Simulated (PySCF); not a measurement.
**One shape, several levels: InCl (SMILES [Cl][In])**

Aim: a comparison of 6 runs (B2PLYP/STO-3G, B3LYP/STO-3G, PBE0/STO-3G, UPBE0/STO-3G, CCSDTQ/STO-3G, NEVPT2(2,2)/STO-3G) of InCl. The job is set up through a Python script.

Program for the calculation: PySCF 2.14.0.

14 further runs of the same task are left out: 4 that didn't finish, 10 set aside as unsound or not needed.

**Experimental background.**

These values, all taken from reference works, describe free InCl in the gas phase, not solid indium(I) chloride. In the ¹Σ ground state the bond length is 2.4012 Å [4]. Microwave spectroscopy gives Bₑ = 0.1090580 cm⁻¹ for ¹¹⁵In³⁵Cl in the X ¹Σ⁺ state [3], which corresponds to the same bond length. The harmonic wavenumber ωₑ of that state, from electronic band spectra, is 317.4 cm⁻¹ [3], to be compared with a computed harmonic value. In the excited A ³Π₀⁺ state the bond is shorter and stiffer: band spectra give rₑ = 2.333 Å, Bₑ = 0.1155 cm⁻¹ and ωₑ = 340.3 cm⁻¹ [3].

The dissociation energy D₀ of ¹¹⁵In³⁵Cl is given as 428 kJ/mol [1] and, from thermochemical data with spectroscopic evidence, as 4.44 eV [3], which is the same energy in other units. Another compilation gives 435 kJ/mol for the bond strength [2]. The difference of 7 kJ/mol is smaller than the effect of spin-orbit coupling, which lowers the separated atoms, chiefly indium, more than the molecule. A calculation that omits it overestimates the dissociation energy by roughly 20 kJ/mol (0.2 eV), before any other error.

The first ionisation energy is listed as 9.51 eV, a value that its source marks as less certain [6], while photoelectron spectroscopy gives a vertical value of 9.75 eV [3]. The latter is the one to set beside an energy difference computed at the geometry of the neutral molecule. In the ultraviolet, molecular absorption spectrometry uses a wavelength of 267.2 nm [5].

Microwave spectroscopy gives nuclear quadrupole coupling constants e²Qq of −657 MHz at indium and −13.7 MHz at chlorine [7]. A second compilation lists 657.48 MHz for ¹¹⁵In [8], which matches the microwave result in magnitude but not in sign, and is best read as a magnitude. The chlorine coupling is far weaker than in a free chlorine atom, as expected for a strongly ionic bond.

Sources

[1] a printed reference work, on Group 13 diatomic hydrides and halides
[2] a printed reference work, on melting points, boiling points and bond dissociation energies
[3] a printed reference work, on spectroscopic constants of diatomic indium halides
[4] a printed reference work, on bond properties of heteronuclear diatomic molecules
[5] a printed reference work, on molecular absorption spectrometry of diatomic metal halides
[6] a printed reference work, on gas-phase ionization energies and ion thermochemistry of chlorine compounds
[7] a printed reference work, on nuclear quadrupole coupling in group III compounds
[8] a printed reference work, on nuclear quadrupole resonance data for metal compounds

The runs below aren't set against these values.

**1. The system as given**

InCl has 2 atoms, charge 0, and is taken as a singlet. As SMILES, `[Cl][In]`. The Cl1–In2 distance was set to 2.863 Å, away from the relaxed value.

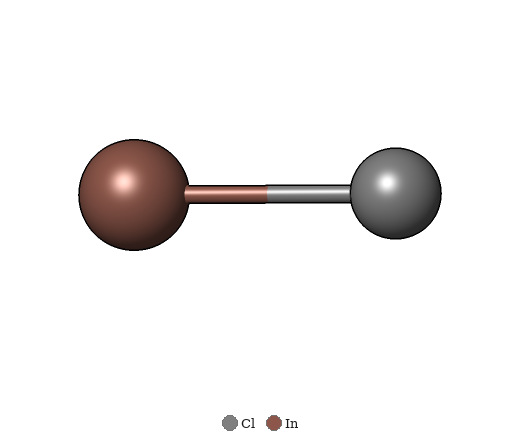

The structure, seen from a chosen angle (chlorine grey, indium brown).

**2. A single-point energy at B2PLYP/STO-3G (run 1)**

job.py reads:

```python
from pyscf import gto, dft, mp

mol = gto.M(
    atom=[
    ('Cl', (0.000000, 0.000000, -0.477140)),
    ('In', (0.000000, 0.000000, 2.385660)),
],
    verbose=3,
    basis='sto-3g',
    max_memory=1860,
)

myscf = dft.RKS(mol, xc='0.53*HF + 0.47*B88, 0.73*LYP')
myscf.conv_tol = 1e-10
myscf.grids.level = 5
myscf.kernel()
if not myscf.converged:
    myscf = myscf.newton().run(myscf.mo_coeff, myscf.mo_occ)

pt = mp.MP2(myscf, frozen=23).run()
e_final = myscf.e_tot + 0.27 * pt.e_corr
print('PT2 part  %.8f' % (0.27 * pt.e_corr))
print(f'total energy: {e_final:.8f} hartree')
```

Launch:

```bash
OMP_NUM_THREADS=1 python job.py
```

Standard output:

```text
converged SCF energy = -6139.41026848673
E(RMP2) = -6139.44997910595  E_corr = -0.039710619212339
E(SCS-RMP2) = -6139.455480861  E_corr = -0.0452123742606409
PT2 part  -0.01072187
total energy: -6139.42099035 hartree
```

Run time: 2.4 s. Hardware: 1 thread of Arm Neoverse V2, shared host; peak memory 0.24 GiB.

**3. The energy at B3LYP/STO-3G (run 2)**

run.py reads:

```python
from pyscf import gto, dft

mol = gto.M(
    atom=[
    ('Cl', (0.000000, 0.000000, -0.477140)),
    ('In', (0.000000, 0.000000, 2.385660)),
],
    verbose=3,
    max_memory=1860,
    basis='sto-3g',
    charge=0,
    spin=0,
)

mf = dft.RKS(mol)
mf.xc = 'b3lyp'
mf.conv_tol = 1e-10
mf.grids.level = 5
mf.kernel()
if not mf.converged:
    mf = mf.newton().run(mf.mo_coeff, mf.mo_occ)

etot = mf.e_tot
print('E = %.10f Eh' % etot)
```

Launch:

```bash
OMP_NUM_THREADS=1 python run.py
```

Standard output:

```text
converged SCF energy = -6140.02507329541
E = -6140.0250732954 Eh
```

It took 2.2 s on 1 thread of Arm Neoverse V2, shared host; peak memory 0.24 GiB.

Runs 3 to 5 aren't shown in full; the table further down has their settings and results.

**4. A single-point energy at NEVPT2(2,2)/STO-3G (run 6)**

input.py reads:

```python
import numpy
from pyscf import gto, scf, mp, mcscf, mrpt

system = gto.M(
    atom='Cl 0.000000 0.000000 -0.477140; In 0.000000 0.000000 2.385660',
    max_memory=1860,
    basis='sto-3g',
    verbose=4,
)

myscf = scf.RHF(system)
myscf.conv_tol = 1e-10
myscf.kernel()
if not myscf.converged:
    myscf = myscf.newton().run(myscf.mo_coeff, myscf.mo_occ)

pt = mp.MP2(scf.addons.convert_to_uhf(myscf)).run()
noons, natorbs = mcscf.addons.make_natural_orbitals(pt)
print('natural occupations', numpy.round(noons[:40], 4))
cas = mcscf.CASSCF(myscf, 2, 2)
cas.fix_spin_(ss=0.0)
cas.natorb = True
cas.kernel(natorbs)
e_pt2 = mrpt.NEVPT(cas).kernel()
e_final = cas.e_tot + e_pt2
print(f'total energy: {e_final:.8f} hartree')
```

Launch:

```bash
OMP_NUM_THREADS=1 python input.py
```

Standard output:

```text
PySCF version 2.14.0

[INPUT] num. atoms = 2
[INPUT] num. electrons = 66
[INPUT] charge = 0
[INPUT] spin (= nelec alpha-beta = 2S) = 0
[INPUT] symmetry False subgroup None
[INPUT] Mole.unit = angstrom
[INPUT] Symbol           X                Y                Z      unit          X                Y                Z       unit  Magmom
[INPUT]  1 Cl     0.000000000000   0.000000000000  -0.477140000000 AA    0.000000000000   0.000000000000  -0.901663923075 Bohr   0.0
[INPUT]  2 In     0.000000000000   0.000000000000   2.385660000000 AA    0.000000000000   0.000000000000   4.508244026330 Bohr   0.0

nuclear repulsion = 153.976741894774
number of shells = 16
number of NR pGTOs = 108
number of NR cGTOs = 36
basis = sto-3g
ecp = {}

[... 37 lines left out ...]
converged SCF energy = -6137.47594173195
[... 34 lines left out ...]
sorting_mo_energy = False
[... 24 lines left out ...]
1-step CASSCF converged in   5 macro ( 64 JK  15 micro) steps
[... 2 lines left out ...]
Natural orbital (expansion on meta-Lowdin AOs) in CAS space
[... 8 lines left out ...]
CASSCF energy = -6137.48555343252
[... 2 lines left out ...]
******** <class 'pyscf.mrpt.nevpt2.NEVPT'> ********
NEVPT2 (1e+1e, 2o), ncore = 32, nvir = 2
root = 0
Natural occ [1.96527267 0.03472733]
Natural orbital (expansion on meta-Lowdin AOs) in CAS space
               #1        #2
0 Cl 1s          0.00012  -0.00025
0 Cl 2s          0.00085   0.00367
0 Cl 3s          0.07458  -0.10520
[... 32 lines of this table left out ...]
1 In 4dx2-y2     0.00000   0.00000
<CAS-nat-orb|mo-hf>  33     33       0.99449075
<CAS-nat-orb|mo-hf>  34     36      -0.99967958
Sr    (-1)',   E = -0.00000000000000
Si    (+1)',   E = -0.00000000219516
Sijrs (0)  ,   E = -0.00542452875873
Sijr  (+1) ,   E = -0.00091929457324
Srsi  (-1) ,   E = -0.00599934441766
Srs   (-2) ,   E = -0.00173176401460
Sij   (+2) ,   E = -0.00146874586798
Sir   (0)' ,   E = -0.00140149808320
Nevpt2 Energy = -0.016945177910571
total energy: -6137.50249861 hartree
```

Run time: 1.1 s. Hardware: 1 thread of Arm Neoverse V2, shared host; peak memory 0.12 GiB.

**5. All runs side by side**

| run | level | frozen core orbitals | follow instability | energy (Eh) | dipole moment (D) of the reference | HOMO energy (eV) | LUMO energy (eV) | wall time |
| --- | --- | --- | --- | --- | --- | --- | --- | --- |
| 1 | B2PLYP/STO-3G | 23 | – | -6139.420990 | 6.24 | -4.53 | 2.41 | 2.4 s |
| 2 | B3LYP/STO-3G | – | – | -6140.025073 | 5.74 | -3.60 | 0.96 | 2.2 s |
| 3 | PBE0/STO-3G | – | – | -6139.631515 | 5.86 | -3.88 | 1.18 | 2.4 s |
| 4 | UPBE0/STO-3G | – | yes | -6139.631515 | 5.86 | -3.88 | 1.18 | 9 s |
| 5 | CCSDTQ/STO-3G | 23 | – | -6137.516996 | 6.75 | -5.72 | 4.59 | 8.7 s |
| 6 | NEVPT2(2,2)/STO-3G | – | – | -6137.502499 | 6.75 | -5.72 | 4.59 | 1.1 s |

**6. Summary of results**

| quantity | value |
| --- | --- |
| run 6: total energy | -6137.50250 Eh |
| run 6: dipole moment (Hartree–Fock density) | 6.75 D |
| run 6: HOMO energy (Hartree–Fock orbitals) | -5.72 eV |
| run 6: LUMO energy (Hartree–Fock orbitals) | 4.59 eV |
| run 6: HOMO–LUMO gap (Hartree–Fock orbitals) | 10.31 eV |

What this shows: Over runs 1, 2, 3, 4 the dipole moment (its size) runs from 5.74 D (B3LYP/STO-3G) to 6.24 D (B2PLYP/STO-3G). A double hybrid's value is that of its SCF part. Over runs 1, 2, 3, 4 the HOMO–LUMO gap runs from 4.57 eV (B3LYP/STO-3G) to 6.94 eV (B2PLYP/STO-3G). Totals of different functionals can't be ranked against each other. In runs 1, 2, 3, 4, 5, 6 the basis is minimal, so the values are rough. In runs 1, 2, 3, 4, 5, 6 relativity is left out where basis or elements ask for it. All runs together took 26 s, the longest 9 s.
